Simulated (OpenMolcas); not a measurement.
# doublet PH+ at 3 levels

We compute a comparison of 3 runs (UHF/6-31G*, UB3LYP/6-31G*, USVWN5/6-31G*) of doublet PH+. 

Program for the calculation: OpenMolcas 26.06.

1 further run of the same task is left out (set aside as unsound or not needed).

**What is known from experiment.**

The values here are for the free PH radical in the gas phase and its deuterated form PD, all taken from reference works. For the X ³Σ⁻ ground state, an equilibrium P–H bond length of 1.422 Å is tabulated [2]. Rotational analysis of the emission bands of ³¹P²H gives r₀ = 1.429 Å in the same state and 1.461 Å in the excited A ³Π state [3], so the bond lengthens by 0.032 Å on excitation. The r₀ values are effective lengths for the lowest vibrational level and include zero-point motion, which makes them longer than the equilibrium length by roughly 0.01 Å.

The rotational constants B₀, from the electronic emission spectrum, are 8.412 cm⁻¹ (X ³Σ⁻) and 8.025 cm⁻¹ (A ³Π) for ³¹P¹H, and 4.363 and 4.175 cm⁻¹ for the same two states of ³¹P²H [3]. Deuteration nearly halves B₀ because it almost doubles the reduced mass, while the drop from X to A in both isotopologues reflects the longer bond of the excited state. These constants also refer to the lowest vibrational level, and so lie slightly below the equilibrium constants.

The harmonic frequency ωₑ of the ground state is tabulated as 2380 cm⁻¹ [2], but this is an old value, and later measurements give about 2365 cm⁻¹. The electron affinity of the neutral radical is 1.03 eV [1].

Sources

[1] a printed reference work, on molecular dipole moments, polarizabilities and electron affinities
[2] a printed reference work, on ab initio calculations of small molecule properties
[3] a printed reference work, on spectroscopic constants of diatomic molecules

This is context; the session makes no direct comparison.

**1. The molecule**

PH+: 2 atoms, total charge +1, spin state doublet. SMILES of the parent species: `[PH]`. Geometry: relaxed at GFN2-xTB. That shape belongs to the parent species and isn't relaxed for this state.

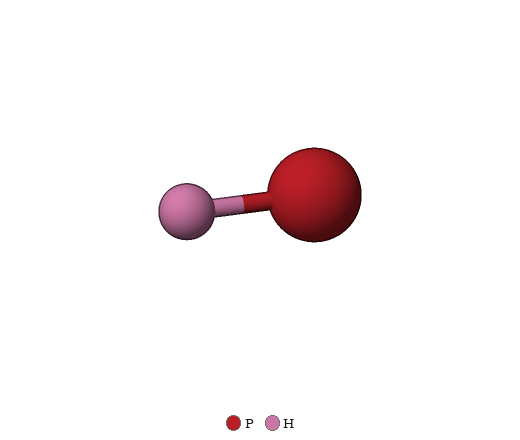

The structure, seen from a chosen angle (phosphorus red, hydrogen pink).

**2. A single-point energy at UHF/6-31G(d) (spherical functions) (run 1)**

struct.xyz reads:

```xyz
2

P      0.000000     0.000000     0.000000
H      0.000000     0.000000     1.399070
```

mol.inp reads:

```
>>> EXPORT MOLCAS_PRINT=2

&gateway
  baslib
  $CurrDir
  coord
  struct.xyz
  basis
  6-31Gs
  group
  NoSym

&seward

&scf
  uhf
  charge
  1
  spin
  2
  thresholds
  1e-10 1e-07 1e-07 1e-05
  prorbitals
  1 1
```

The basis set 6-31G* is read from a file made from the Basis Set Exchange's data (not shown).

Launch:

```bash
export MOLCAS_MEM=1860
pymolcas mol.inp > mol.log
```

The program printed:

```text
--- Start Module: gateway ---
[...]
--- Stop Module: gateway /rc=_RC_ALL_IS_WELL_ ---
--- Start Module: seward ---
[...]
      Basis functions           20
--- Stop Module: seward /rc=_RC_ALL_IS_WELL_ ---
--- Start Module: scf ---
[...]
       Convergence after  22 Iterations
[...]
::    Total SCF energy                               -340.9078154795
[...]
      Total spin, S                                     0.5052560823
[...]
      Total electronic charge=   15.000000
      Total            charge=    1.000000
[...]
      Dipole Moment (debye):
      Origin of the operator (angstrom)=    0.0000    0.0000    0.0441
                   X=  8.1580E-16               Y= -5.8928E-16               Z=  1.0373E+00           Total=  1.0373E+00
      Center of Charge (angstrom)
[...]
--- Stop Module: scf /rc=_RC_ALL_IS_WELL_ ---
[...]
```

It took 2.3 s on 1 thread of AMD EPYC 9R14 (Zen 4), shared host; peak memory 0.37 GiB.

**3. The energy at UB3LYP/6-31G(d) (spherical functions) (run 2)**

struct.xyz is that of step 2.

mol.inp reads:

```
* HP Kohn-Sham DFT

&GATEWAY
 BASLIB
 $CurrDir
 COORD
 struct.xyz
 BASIS
 6-31Gs
 GROUP
 NoSym

&SEWARD
 GRIDINPUT
 Grid=UltraFine
 End of Grid

&SCF
 UHF
 CHARGE
 1
 SPIN
 2
 KSDFT
 B3LYP
 THRESHOLDS
 1e-10 1e-07 1e-07 1e-05
 PRORBITALS
 1 1
```

The basis set 6-31G* is read from a file made from the Basis Set Exchange's data (not shown).

Launch:

```bash
export MOLCAS_MEM=1860
pymolcas mol.inp > mol.log
```

The program printed:

```text
--- Start Module: gateway ---
[...]
--- Stop Module: gateway /rc=_RC_ALL_IS_WELL_ ---
--- Start Module: seward ---
[...]
      Basis functions           20
--- Stop Module: seward /rc=_RC_ALL_IS_WELL_ ---
--- Start Module: scf ---
[...]
       Convergence after  22 Iterations
[...]
::    Total KS-DFT energy                            -341.5005210684
[...]
      Total spin, S                                     0.5015329478
[...]
      Total electronic charge=   15.000000
      Total            charge=    1.000000
[...]
      Dipole Moment (debye):
      Origin of the operator (angstrom)=    0.0000    0.0000    0.0441
                   X=  1.5632E-16               Y=  4.5814E-16               Z=  9.8550E-01           Total=  9.8550E-01
      Center of Charge (angstrom)
[...]
--- Stop Module: scf /rc=_RC_ALL_IS_WELL_ ---
[...]
```

It took 6 s on 1 thread of AMD EPYC 9R14 (Zen 4), shared host; peak memory 0.37 GiB.

**4. A single-point energy at USVWN5/6-31G(d) (spherical functions) (run 3)**

struct.xyz is that of step 3.

mol.input reads:

```
>>> EXPORT MOLCAS_PRINT=2

&GATEWAY
 BasLib=$CurrDir
 Coord=struct.xyz
 Basis=6-31Gs
 Group=NoSym

&SEWARD
 GridInput
 Grid=UltraFine
 End of Grid

&SCF
 UHF
 Charge=1
 Spin=2
 KSDFT=SVWN5
 Thresholds=1e-10 1e-07 1e-07 1e-05
 PrOrbitals=1 1
```

The basis set 6-31G* is read from a file made from the Basis Set Exchange's data (not shown).

Launch:

```bash
export MOLCAS_MEM=1860
pymolcas mol.input > mol.log
```

The program printed:

```text
--- Start Module: gateway ---
[...]
--- Stop Module: gateway /rc=_RC_ALL_IS_WELL_ ---
--- Start Module: seward ---
[...]
      Basis functions           20
--- Stop Module: seward /rc=_RC_ALL_IS_WELL_ ---
--- Start Module: scf ---
[...]
       Convergence after  28 Iterations
[...]
::    Total KS-DFT energy                            -340.1881703721
[...]
      Total spin, S                                     0.5007161981
[...]
      Total electronic charge=   15.000000
      Total            charge=    1.000000
[...]
      Dipole Moment (debye):
      Origin of the operator (angstrom)=    0.0000    0.0000    0.0441
                   X=  1.3433E-16               Y= -1.4985E-15               Z=  1.0718E+00           Total=  1.0718E+00
      Center of Charge (angstrom)
[...]
--- Stop Module: scf /rc=_RC_ALL_IS_WELL_ ---
[...]
```

Wall time 5.4 s (1 thread of AMD EPYC 9R14 (Zen 4), shared host); peak memory 0.37 GiB.

**5. Overview of the runs**

```
run                                level  integration grid  energy (Eh)  HOMO energy (eV)  LUMO energy (eV)   ⟨S²⟩  wall time
  1     UHF/6-31G* (spherical functions)                 –  -340.907815            -19.24             -8.97  0.761      2.3 s
  2  UB3LYP/6-31G* (spherical functions)         UltraFine  -341.500521            -15.60            -13.36  0.753        6 s
  3  USVWN5/6-31G* (spherical functions)         UltraFine  -340.188170            -14.56            -14.50  0.751      5.4 s
```

**6. Outcome**

| quantity | value |
| --- | --- |
| run 3: total energy | -340.18817 Eh |
| run 3: HOMO energy (highest over α and β) | -14.56 eV |
| run 3: LUMO energy (lowest over α and β) | -14.50 eV |
| run 3: ⟨S²⟩ | 0.751 |

**Reading.** Totals of different functionals can't be ranked against each other. All runs together took 14 s, the longest 6 s.
